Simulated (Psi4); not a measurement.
# HS (SMILES [SH]) at UB2PLYP/cc-pVQZ (density fitting, density fitting for correlation, sweep point 3)

What is the vertical electron affinity of HS at UB2PLYP/cc-pVQZ (density fitting, density fitting for correlation, sweep point 3)? 

The calculation is run with Psi4 1.11.

**Experimental background.**

HS is a diatomic radical with a single S–H σ bond and an unpaired electron in a π orbital that is essentially a sulfur 3p lone-pair orbital. All values here are taken from reference works.

The ground-state bond length is 1.341 Å [9], in line with the usual equilibrium distance. The harmonic frequency of the same state is 2697.0 cm⁻¹ [9]; this is an older value, and later measurements run from about the same figure to some 15 cm⁻¹ above it. The bond dissociation energy D₀ is given as 3.53 eV [8], which is low against the usual value of about 3.6 eV. As a D₀, it is smaller than the well depth of a calculated potential curve by the zero-point energy, about 0.17 eV.

The bond is only weakly polar, with a dipole moment of 0.758 D [7].

Removing an electron from the π shell takes 10.4219 ± 0.0004 eV [4]. Adding one fills that shell and gives closed-shell HS⁻; the electron affinity is listed as 2.319 ± 0.01 eV [5] and as 2.314 eV [6], a difference that lies within the uncertainty of the first.

For the gas-phase enthalpy of formation, the values are 143.0 ± 0.8 kJ/mol at 298 K [3], 138.5 ± 8 kJ/mol at 298 K [2] and 145 ± 20 kJ/mol [1]. They span 6.5 kJ/mol and agree within their uncertainties, the first being much the most tightly bounded.

Sources

[1] a printed reference work, on thermochemical and electrochemical data tables
[2] a printed reference work, on heats of formation of free radicals
[3] a printed reference work, on enthalpies of formation of free radicals
[4] a printed reference work, on ionisation energies of gas-phase atoms and small molecules
[5] a printed reference work, on electron affinities from negative-ion charge transfer reactions
[6] a printed reference work, on electron affinities and ionization of atoms and molecules
[7] a printed reference work, on electric dipole moments of small molecules
[8] a printed reference work, on spectroscopic constants of diatomic molecules
[9] a printed reference work, on ab initio calculations of small molecule properties

The runs below aren't set against these values.

## (1) Starting point

HS: 2 atoms, total charge 0, spin state doublet. As SMILES, `[SH]`. Geometry: relaxed at GFN2-xTB.

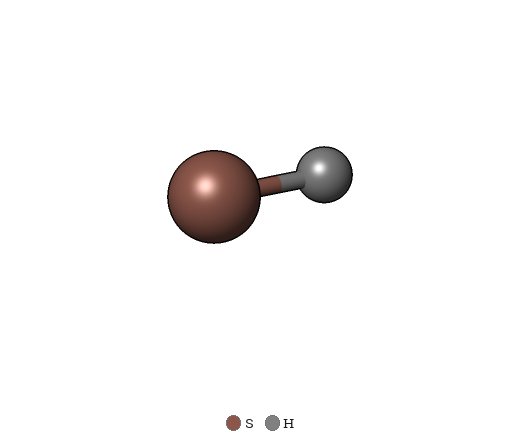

Viewed from a chosen angle; sulfur brown, hydrogen grey.

## (2) The energy at UB2PLYP/cc-pVQZ (density fitting, density fitting for correlation, sweep point 3)

calc.dat

```
memory 1600 mb

molecule m {
  0 2
  S      1.07338334    -0.35086545     0.55197010
  H     -1.07338334     0.35086545    -0.55197010
  units au
  symmetry c1
}

set basis cc-pVQZ
set reference uks
set puream true
set scf_type df
set dft_radial_points 99
set dft_spherical_points 590
set num_frozen_docc 5
set maxiter 150

energy_value, wavefunction = energy("b2plyp", return_wfn=True)
print_variables()
```

On the command line:

```
$ psi4 -n 1 calc.dat calc.out
```

calc.out:

```text
[...]
  Running in c1 symmetry.
[...]
  Nuclear repulsion =    6.364600572385179
[...]
  Multiplicity = 2
[...]
  Nalpha       = 9
  Nbeta        = 8
[...]
    Number of basis functions: 89
[...]
   @DF-UKS iter   1:  -398.56786381604599   -3.17656e-01   2.47165e-03 ADIIS/DIIS
[...]
   @DF-UKS iter   7:  -398.58660552846754   -8.13233e-08   6.69921e-07 DIIS
[...]
   @S^2 Observed:                7.570581116E-01
[...]
    Orbital Energies [Eh]
    ---------------------
    Alpha Occupied:
       1A    -90.208917     2A     -8.395707     3A     -6.253248
       4A     -6.239296     5A     -6.234111     6A     -0.844881
       7A     -0.473922     8A     -0.384026     9A     -0.329562
    Alpha Virtual:
      10A      0.053737    11A      0.169443    12A      0.227908
      13A      0.242854    14A      0.245884    15A      0.282078
      16A      0.307386    17A      0.318665    18A      0.320701
      19A      0.368346    20A      0.570385    21A      0.704454
      22A      0.718315    23A      0.892690    24A      1.084425
      25A      1.089385    26A      1.091356    27A      1.103320
[...]
  @DF-UKS Final Energy:  -398.58660552846754
   => Energetics <=
    Nuclear Repulsion Energy =              6.3646005723851786
    One-Electron Energy =                -562.8539289321536216
    Two-Electron Energy =                 170.2989312549570116
    DFT Exchange-Correlation Energy =     -12.3962084236561232
    Empirical Dispersion Energy =           0.0000000000000000
    VV10 Nonlocal Energy =                  0.0000000000000000
    Total Energy =                       -398.5866055284676008
[...]
 Multipole Moments:
 ------------------------------------------------------------------------------------
     Multipole            Electronic (a.u.)      Nuclear  (a.u.)        Total (a.u.)
 ------------------------------------------------------------------------------------
 L = 1.  Multiply by 2.5417464519 to convert [e a0] to [Debye]
 Dipole X            :          0.0000000           -0.0000000            0.0000000
 Dipole Y            :         -0.0000000            0.0000000           -0.0000000
 Dipole Z            :          0.8803951           -1.2079336           -0.3275385
 Magnitude           :                                                    0.3275385
[...]
```

Wall time 5.7 s (1 thread of Intel Xeon Platinum 8375C at 2.90GHz (Ice Lake), shared host); peak memory 0.59 GiB.

## (3) The singlet anion at the same level

calc.dat

```
memory 1600 mb

molecule m {
  -1 1
  S      1.07338334    -0.35086545     0.55197010
  H     -1.07338334     0.35086545    -0.55197010
  units au
  symmetry c1
}

set basis cc-pVQZ
set puream true
set scf_type df
set dft_radial_points 99
set dft_spherical_points 590
set num_frozen_docc 5

energy_value = energy('b2plyp')
```

On the command line:

```
$ psi4 -i calc.dat -o calc.out -n 1
```

calc.out:

```text
[...]
  Running in c1 symmetry.
[...]
  Nuclear repulsion =    6.364600572385179
[...]
  Multiplicity = 1
[...]
  Nalpha       = 9
  Nbeta        = 9
[...]
    Number of basis functions: 89
[...]
   @DF-RKS iter   1:  -398.53080253466862   -2.80595e-01   4.98972e-03 ADIIS/DIIS
[...]
   @DF-RKS iter   7:  -398.64832231143646   -1.22537e-08   1.34452e-07 DIIS
[...]
    Orbital Energies [Eh]
    ---------------------
    Doubly Occupied:
       1A    -89.864140     2A     -8.052234     3A     -5.900100
       4A     -5.895523     5A     -5.895523     6A     -0.503232
       7A     -0.167655     8A     -0.021499     9A     -0.021499
[...]
  @DF-RKS Final Energy:  -398.64832231143646
   => Energetics <=
    Nuclear Repulsion Energy =              6.3646005723851786
    One-Electron Energy =                -568.4540106616644835
    Two-Electron Energy =                 175.9538001760198824
    DFT Exchange-Correlation Energy =     -12.5127123981769710
    Empirical Dispersion Energy =           0.0000000000000000
    VV10 Nonlocal Energy =                  0.0000000000000000
    Total Energy =                       -398.6483223114364591
[...]
 Multipole Moments:
 ------------------------------------------------------------------------------------
     Multipole            Electronic (a.u.)      Nuclear  (a.u.)        Total (a.u.)
 ------------------------------------------------------------------------------------
 L = 1.  Multiply by 2.5417464519 to convert [e a0] to [Debye]
 Dipole X            :          0.0000000           -0.0000000            0.0000000
 Dipole Y            :         -0.0000000            0.0000000           -0.0000000
 Dipole Z            :          1.0171795           -1.2079336           -0.1907540
 Magnitude           :                                                    0.1907540
[...]
```

Run time: 5.7 s. Hardware: 1 thread of Intel Xeon Platinum 8375C at 2.90GHz (Ice Lake), shared host; peak memory 0.59 GiB.

## (4) Results

At UB2PLYP/cc-pVQZ (density fitting, density fitting for correlation, sweep point 3), 5 core orbitals frozen:

| quantity | value |
| --- | --- |
| doublet HS: total energy | -398.64090 Eh |
| doublet HS: HOMO energy (SCF part's orbitals) (highest over α and β) | -8.54 eV |
| doublet HS: LUMO energy (SCF part's orbitals) (lowest over α and β) | -2.85 eV |
| doublet HS: ⟨S²⟩ | 0.757 |
| singlet anion: total energy | -398.71721 Eh |
| singlet anion: HOMO energy (SCF part's orbitals) | -0.59 eV |
| singlet anion: LUMO energy (SCF part's orbitals) | 7.37 eV |
| singlet anion: HOMO–LUMO gap (to an unbound level, set by the basis) | 7.96 eV |
| vertical electron affinity (to the singlet anion) | 2.076 eV |

At fixed nuclei the extra electron is bound by 2.08 eV (200 kJ/mol).
